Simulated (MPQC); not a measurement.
# SiCl2 (SMILES Cl[Si]Cl): levels of theory compared

Aim: a comparison of 6 runs (HF/cc-pVDZ, HF/def2-SVP, B3LYP/6-31G*, BP86/cc-pVDZ, PBE/def2-SVP, PBE0/def2-SVP) of SiCl2. 

The calculation is run with MPQC 2.3.1.

3 further runs of the same task are left out: 2 that didn't finish, 1 set aside as unsound or not needed.

**What is known from experiment.**

Dichlorosilylene is a bent triatomic molecule with a singlet ground state, ¹A₁. The properties below are for the gas and are quoted from reference works.

Spectroscopy gives a ground-state Si–Cl bond length r₀ of 2.068 Å and a Cl–Si–Cl angle of 101.5° [4]. The r₀ length includes zero-point motion and should exceed the equilibrium length of a static calculation by a few thousandths of an ångström. The symmetric stretch ν₁ lies at 521.6 cm⁻¹ and the bend ν₂ at 200.6 cm⁻¹ [4].

The origin T₀₀ of the transition from the ground state to the excited ¹B₁ state is at 30013.5 cm⁻¹ [4], about 3.7 eV. In the excited state the bond shortens to 2.032 Å and the angle opens to 123.4° [4]. Because the angle changes by 21.9°, a vertical excitation energy calculated at the ground-state geometry lies above T₀₀; the closer counterpart is the energy difference between the two relaxed states, corrected for their zero-point energies. Laser-induced fluorescence detects the molecule in silicon chloride or chlorine plasmas with excitation at 320 nm [5]. That photon energy is about 0.15 eV above the origin, so the wavelength does not mark the origin itself.

For the standard enthalpy of formation of the gas, one compilation lists −171 ± 3 kJ/mol from mass spectrometry, −167 kJ/mol from tensimetric work and −163 ± 2 kJ/mol from flow, static and equilibrium measurements [1]. Other compiled values are −169 ± 3 kJ/mol at 298 K [3] and −165.64 kJ/mol [2]. These values span 8 kJ/mol, and the stated error ranges of the two extremes do not overlap. They can expose a gross error in a calculated enthalpy but are not a fine test.

Sources

[1] a printed reference work, on structures and heats of formation of silylenes
[2] a printed reference work, on thermochemical and exergy tables of inorganic chemicals
[3] a printed reference work, on enthalpies of formation of free radicals
[4] a printed reference work, on spectroscopy of triatomic heavy carbene analogs
[5] a printed reference work, on laser-induced fluorescence detection of plasma species

The runs below aren't set against these values.

### 1 Starting point

SiCl2 has 3 atoms, charge 0, and is taken as a singlet. SMILES: `Cl[Si]Cl`. Geometry: relaxed at PBE0-D4/def2-TZVP.

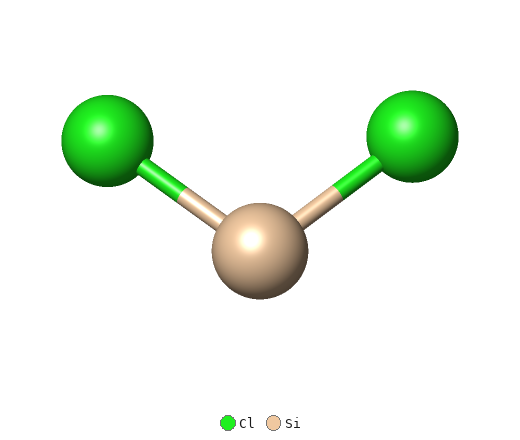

The structure, seen from a chosen angle (chlorine green, silicon light orange).

### 2 Energy and gradient at HF/cc-pVDZ (run 1)

The input, mol.in:

```
% emacs should use -*- KeyVal -*- mode
molecule<Molecule>: (
   symmetry = c1
   unit = angstrom
   { atoms geometry } = {
      Cl [ 0.293800 1.603800 0.338000 ]
      Si [ -0.770100 -0.010400 -0.422000 ]
      Cl [ 0.476300 -1.593400 0.084000 ]
   }
)
basis<GaussianBasisSet>: (
   name = "cc-pVDZ"
   molecule = $:molecule
   basisdir = "."
   puream = yes
)
mpqc: (
   checkpoint = no
   savestate = no
   restart = no
   do_energy = yes
   do_gradient = yes
   optimize = no
   mole<CLHF>: (
      molecule = $:molecule
      basis = $:basis
      total_charge = 0
      memory = 1000000000
      print_evals = yes
      print_npa = yes
      maxiter = 120
      value_accuracy = 1e-08
      guess_wavefunction<CLHF>: (
         molecule = $:molecule
         total_charge = 0
         memory = 1000000000
         value_accuracy = 1e-3
         basis<GaussianBasisSet>: (
            name = "3-21G"
            molecule = $:molecule
         )
      )
   )
)
```

The basis set cc-pVDZ is read from a file made from the Basis Set Exchange's data (not shown).

Started as:

```sh
$ mpqc mol.in > mol.out
```

Output:

```text
MPQC: Massively Parallel Quantum Chemistry
[...]
      CLSCF::init: total charge = 0
[...]
      nbasis = 39
[...]
      iter     1 energy = -1200.0698929389 delta = 3.10878e-01
[...]
  LUMO is    25   A =   0.010498
  total scf energy = -1208.0066783853
[...]
Value of the MolecularEnergy: -1208.0066783853
  Gradient of the MolecularEnergy:
      1   -0.0051416932
      2   -0.0079600664
      3   -0.0036905574
      4    0.0111693494
      5    0.0001690097
      6    0.0061225992
      7   -0.0060276562
      8    0.0077910567
      9   -0.0024320417
  Function Parameters:
    value_accuracy    = 4.165885e-09 (1.000000e-08) (computed)
[...]
      symmetry = c1
[...]
```

Wall time 17 s (1 thread of Arm Neoverse V2, shared host).

### 3 Energy and forces at HF/def2-SVP (run 2)

The input, run.in:

```
% Cl2Si
molecule<Molecule>: (
    symmetry = c1
    unit = angstrom
    { atoms geometry } = {
        Cl [ 0.293800       1.603800       0.338000 ]
        Si [ -0.770100      -0.010400      -0.422000 ]
        Cl [ 0.476300      -1.593400       0.084000 ]
    }
)
basis<GaussianBasisSet>: (
    name = "def2-SVP"
    molecule = $:molecule
    basisdir = "."
    puream = yes
)
mpqc: (
    checkpoint = no
    savestate = no
    restart = no
    do_energy = yes
    do_gradient = yes
    optimize = no
    mole<CLHF>: (
        molecule = $:molecule
        basis = $:basis
        total_charge = 0
        memory = 1000000000
        print_evals = yes
        print_npa = yes
        maxiter = 120
        value_accuracy = 1e-08
        guess_wavefunction<CLHF>: (
            molecule = $:molecule
            total_charge = 0
            memory = 1000000000
            value_accuracy = 1e-3
            basis<GaussianBasisSet>: (
                name = "STO-3G"
                molecule = $:molecule
            )
        )
    )
)
```

The basis set def2-SVP is read from a file made from the Basis Set Exchange's data (not shown).

Started as:

```sh
$ mpqc -o run.out run.in
```

Output:

```text
MPQC: Massively Parallel Quantum Chemistry
[...]
      CLSCF::init: total charge = 0
[...]
      nbasis = 27
[...]
      iter     1 energy = -1194.0778191243 delta = 5.25395e-01
[...]
  LUMO is    25   A =   0.014661
  total scf energy = -1207.6132904437
[...]
Value of the MolecularEnergy: -1207.6132904437
  Gradient of the MolecularEnergy:
      1   -0.0019263615
      2   -0.0032902196
      3   -0.0014167562
      4    0.0042110778
      5    0.0000748490
      6    0.0023095790
      7   -0.0022847163
      8    0.0032153705
      9   -0.0008928228
  Function Parameters:
    value_accuracy    = 2.890520e-09 (1.000000e-08) (computed)
[...]
      symmetry = c1
[...]
```

Run time: 1.6 s. Hardware: 1 thread of Arm Neoverse V2, shared host; peak memory 0.11 GiB.

Runs 3 to 5 aren't shown in full; the table further down has their settings and results.

### 4 Energy and gradient at PBE0/def2-SVP (run 6)

The input, input.in:

```
% emacs should use -*- KeyVal -*- mode
molecule<Molecule>: (
  symmetry = c1
  unit = angstrom
  { atoms geometry } = {
    Cl [ 0.293800 1.603800 0.338000 ]
    Si [ -0.770100 -0.010400 -0.422000 ]
    Cl [ 0.476300 -1.593400 0.084000 ]
  }
)
basis<GaussianBasisSet>: (
  name = "def2-SVP"
  molecule = $:molecule
  basisdir = "."
  puream = yes
)
mpqc: (
  checkpoint = no
  savestate = no
  restart = no
  do_energy = yes
  do_gradient = yes
  optimize = no
  mole<CLKS>: (
    molecule = $:molecule
    basis = $:basis
    total_charge = 0
    memory = 1000000000
    print_evals = yes
    print_npa = yes
    maxiter = 120
    value_accuracy = 1e-08
    functional<SumDenFunctional>: (
      a0 = 0.25
      coefs = [ 0.75 1 ]
      funcs: [ <PBEXFunctional>: () <PBECFunctional>: () ]
    )
    integrator<RadialAngularIntegrator>: ( grid = xfine )
    guess_wavefunction<CLHF>: (
      molecule = $:molecule
      total_charge = 0
      memory = 1000000000
      value_accuracy = 1e-3
      basis<GaussianBasisSet>: (
        name = "STO-3G"
        molecule = $:molecule
      )
    )
  )
)
```

The basis set def2-SVP is read from a file made from the Basis Set Exchange's data (not shown).

Started as:

```sh
$ mpqc input.in > input.out
```

Output:

```text
MPQC: Massively Parallel Quantum Chemistry
[...]
      CLSCF::init: total charge = 0
[...]
      nbasis = 27
[...]
      iter     1 energy = -1194.0778191243 delta = 5.25395e-01
[...]
  Integrated electron density error = -0.000137456614
  iter     1 energy = -1208.7192958988 delta = 2.52679e-01
  Integrated electron density error = 0.000095015252
  iter     2 energy = -1209.0725481590 delta = 4.64492e-02
[...]
  Integrated electron density error = 0.000000783403
  iter    11 energy = -1209.1500116054 delta = 1.50596e-07
  Integrated electron density error = 0.000000783403
  iter    12 energy = -1209.1500116054 delta = 4.32986e-08
  Integrated electron density error = 0.000000783403
  iter    13 energy = -1209.1500116054 delta = 1.06102e-08
[...]
  LUMO is    25   A =  -0.102407
  total scf energy = -1209.1500116054
[...]
  Integrated electron density error = 0.000000782350
  Total Gradient:
[...]
Value of the MolecularEnergy: -1209.1500116054
  Gradient of the MolecularEnergy:
      1   -0.0022649912
      2   -0.0038549338
      3   -0.0016553046
      4    0.0049587113
      5    0.0000917975
      6    0.0027190914
      7   -0.0026937201
      8    0.0037631362
      9   -0.0010637868
  Closed Shell Kohn-Sham (CLKS) Parameters:
    Function Parameters:
[...]
        symmetry = c1
[...]
```

Wall time 10 s (1 thread of Arm Neoverse V2, shared host); peak memory 0.12 GiB.

### 5 Overview of the runs

| run | level | starting guess | integration grid | energy (Eh) | HOMO energy (eV) | LUMO energy (eV) | HOMO–LUMO gap (eV) | wall time |
| --- | --- | --- | --- | --- | --- | --- | --- | --- |
| 1 | HF/cc-pVDZ | 3-21G | – | -1208.006678 | -10.22 | 0.29 | 10.51 | 17 s |
| 2 | HF/def2-SVP | STO-3G | – | -1207.613290 | -10.12 | 0.40 | 10.52 | 1.6 s |
| 3 | B3LYP/6-31G* (spherical functions) | STO-3G | xfine | -1209.941325 | -7.62 | -3.13 | 4.49 | 13 s |
| 4 | BP86/cc-pVDZ | STO-3G | xfine | -1210.076940 | -6.71 | -3.70 | 3.02 | 36 s |
| 5 | PBE/def2-SVP | STO-3G | xfine | -1209.050962 | -6.48 | -3.49 | 3.00 | 19 s |
| 6 | PBE0/def2-SVP | STO-3G | xfine | -1209.150012 | -7.65 | -2.79 | 4.86 | 10 s |

### 6 Summary of results

| quantity | value |
| --- | --- |
| run 6: total energy | -1209.15001 Eh |
| run 6: HOMO energy | -7.65 eV |
| run 6: LUMO energy | -2.79 eV |
| run 6: HOMO–LUMO gap | 4.86 eV |
| run 6: largest force on an atom | 0.291 eV/Å |

The HOMO–LUMO gap runs from 3.00 eV (PBE/def2-SVP) to 10.52 eV (HF/def2-SVP). Exact exchange widens orbital gaps. Totals of different functionals can't be ranked against each other. All runs together took 97 s, the longest 36 s.
